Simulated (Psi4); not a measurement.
**PBE/def2-QZVPD (density fitting, sweep point 6) run of NClO (nitrosyl chloride)**

Wanted: the energy of NClO (nitrosyl chloride). 

Program for the calculation: Psi4 1.11.

7 further runs of the same task are left out: 7 set aside as unsound or not needed.

**Experimental background.**

Nitrosyl chloride is a bent triatomic molecule in which nitrogen is the central atom, bonded to oxygen and to chlorine. The properties below refer to the gas and are compiled values from reference works.

The Cl–N–O angle is 113.3° in the r0 structure, which is an effective geometry for the ground vibrational level [6]. The rotational constants of that level are A0 = 2.849 cm⁻¹, B0 = 0.191 cm⁻¹ and C0 = 0.179 cm⁻¹ [6]. Since B0 and C0 differ by only 0.012 cm⁻¹ while A0 is some fifteen times larger, the molecule is a near-prolate asymmetric top. Its total dipole moment is 1.9 D [5], and its first ionisation energy is 10.87 ± 0.01 eV [4].

The enthalpy of formation of the gas from the elements is 51.71 kJ/mol at 298.15 K [1]; a second work lists the standard value as 51.7 kJ/mol [3]. For the ideal gas at 0 K it is 12.83 ± 0.2 kcal/mol [2], or about 54 kJ/mol. The difference of about 2 kJ/mol between the two temperatures is in line with the heat contents involved, as the elements together take up slightly more heat on warming than the compound does. Zero-point motion makes the 0 K enthalpy higher, by roughly 0.7 kcal/mol, than the static energy difference between the molecule and its elements.

Sources

[1] a printed reference work, on standard thermodynamic data of inorganic substances
[2] a printed reference work, on enthalpies of formation of small gas molecules
[3] a printed reference work, on standard thermodynamic properties of inorganic substances
[4] a printed reference work, on gas-phase ionization energies and ion thermochemistry of chlorine compounds
[5] a printed reference work, on dielectric and surface properties of inorganic substances
[6] a printed reference work, on rotational constants and geometry of small molecules

This is context; the session makes no direct comparison.

### 1 The structure to begin with

NClO: 3 atoms, total charge 0, spin state singlet. SMILES: `O=NCl`. The coordinates come from a GFN2-xTB relaxation.

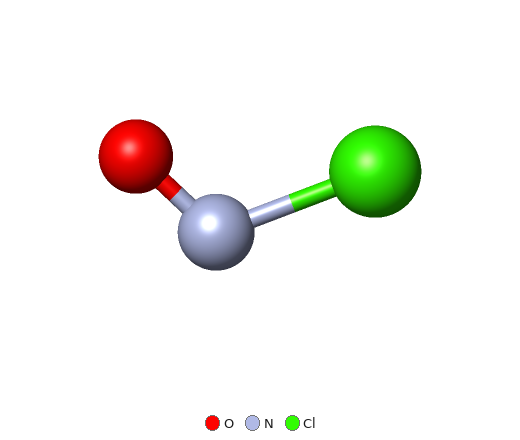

The structure, seen from a chosen angle (oxygen red, nitrogen light blue, chlorine green).

### 2 The energy at PBE/def2-QZVPD (density fitting, sweep point 6)

The input, job.py:

```python
import psi4

psi4.set_memory('1600 MB')
psi4.set_num_threads(1)
psi4.set_output_file('output.dat', False)

molecule = psi4.geometry("""
O      0.995450    -0.326040     0.512650
N      0.005860    -0.551390    -0.056070
Cl    -1.001310     0.877440    -0.456580
symmetry c1
""")

options = {'basis': 'def2-QZVPD', 'puream': True, 'scf_type': 'df', 'dft_radial_points': 99, 'dft_spherical_points': 590}
psi4.set_options(options)

e_tot = psi4.energy('pbe')
print('E =', round(e_tot, 9))
```

On the command line:

```bash
$ python job.py
```

output.dat:

```text
[...]
  Running in c1 symmetry.
[...]
  Nuclear repulsion =   89.088564070868415
[...]
  Multiplicity = 1
[...]
  Nalpha       = 16
  Nbeta        = 16
[...]
    Number of basis functions: 208
[...]
   @DF-RKS iter   1:  -589.78915419711063   -1.36582e-01   2.47291e-03 DIIS/ADIIS
[...]
   @DF-RKS iter   9:  -589.87488501661392   -1.14621e-07   4.87800e-07 DIIS
[...]
    Orbital Energies [Eh]
    ---------------------
    Doubly Occupied:
       1A   -100.691707     2A    -18.885722     3A    -14.183181
       4A     -9.202228     5A     -7.025093     6A     -7.018016
       7A     -7.014762     8A     -1.168334     9A     -0.804852
      10A     -0.623285    11A     -0.503656    12A     -0.491874
      13A     -0.466408    14A     -0.312897    15A     -0.296529
      16A     -0.260754
[...]
  @DF-RKS Final Energy:  -589.87488501661392
   => Energetics <=
    Nuclear Repulsion Energy =             89.0885640708684150
    One-Electron Energy =                -989.3146620998518301
    Two-Electron Energy =                 353.6301194987936469
    DFT Exchange-Correlation Energy =     -43.2789064864241979
    Empirical Dispersion Energy =           0.0000000000000000
    VV10 Nonlocal Energy =                  0.0000000000000000
    Total Energy =                       -589.8748850166139164
[...]
 Multipole Moments:
 ------------------------------------------------------------------------------------
     Multipole            Electronic (a.u.)      Nuclear  (a.u.)        Total (a.u.)
 ------------------------------------------------------------------------------------
 L = 1.  Multiply by 2.5417464519 to convert [e a0] to [Debye]
 Dipole X            :         -0.5681196            0.7178523            0.1497327
 Dipole Y            :          0.4425522           -0.5561057           -0.1135535
 Dipole Z            :         -0.0000000            0.0000000           -0.0000000
 Magnitude           :                                                    0.1879209
[...]
```

The script printed:

```text
E = -589.874885017
```

It took 12 s on 1 thread of Intel Xeon Platinum 8488C (Sapphire Rapids), shared host; peak memory 1.2 GiB.

### 3 Results

Level: PBE/def2-QZVPD (density fitting, sweep point 6).

```
     quantity          value
 total energy  -589.87489 Eh
dipole moment         0.48 D
  HOMO energy       -7.10 eV
  LUMO energy       -4.68 eV
HOMO–LUMO gap        2.41 eV
```
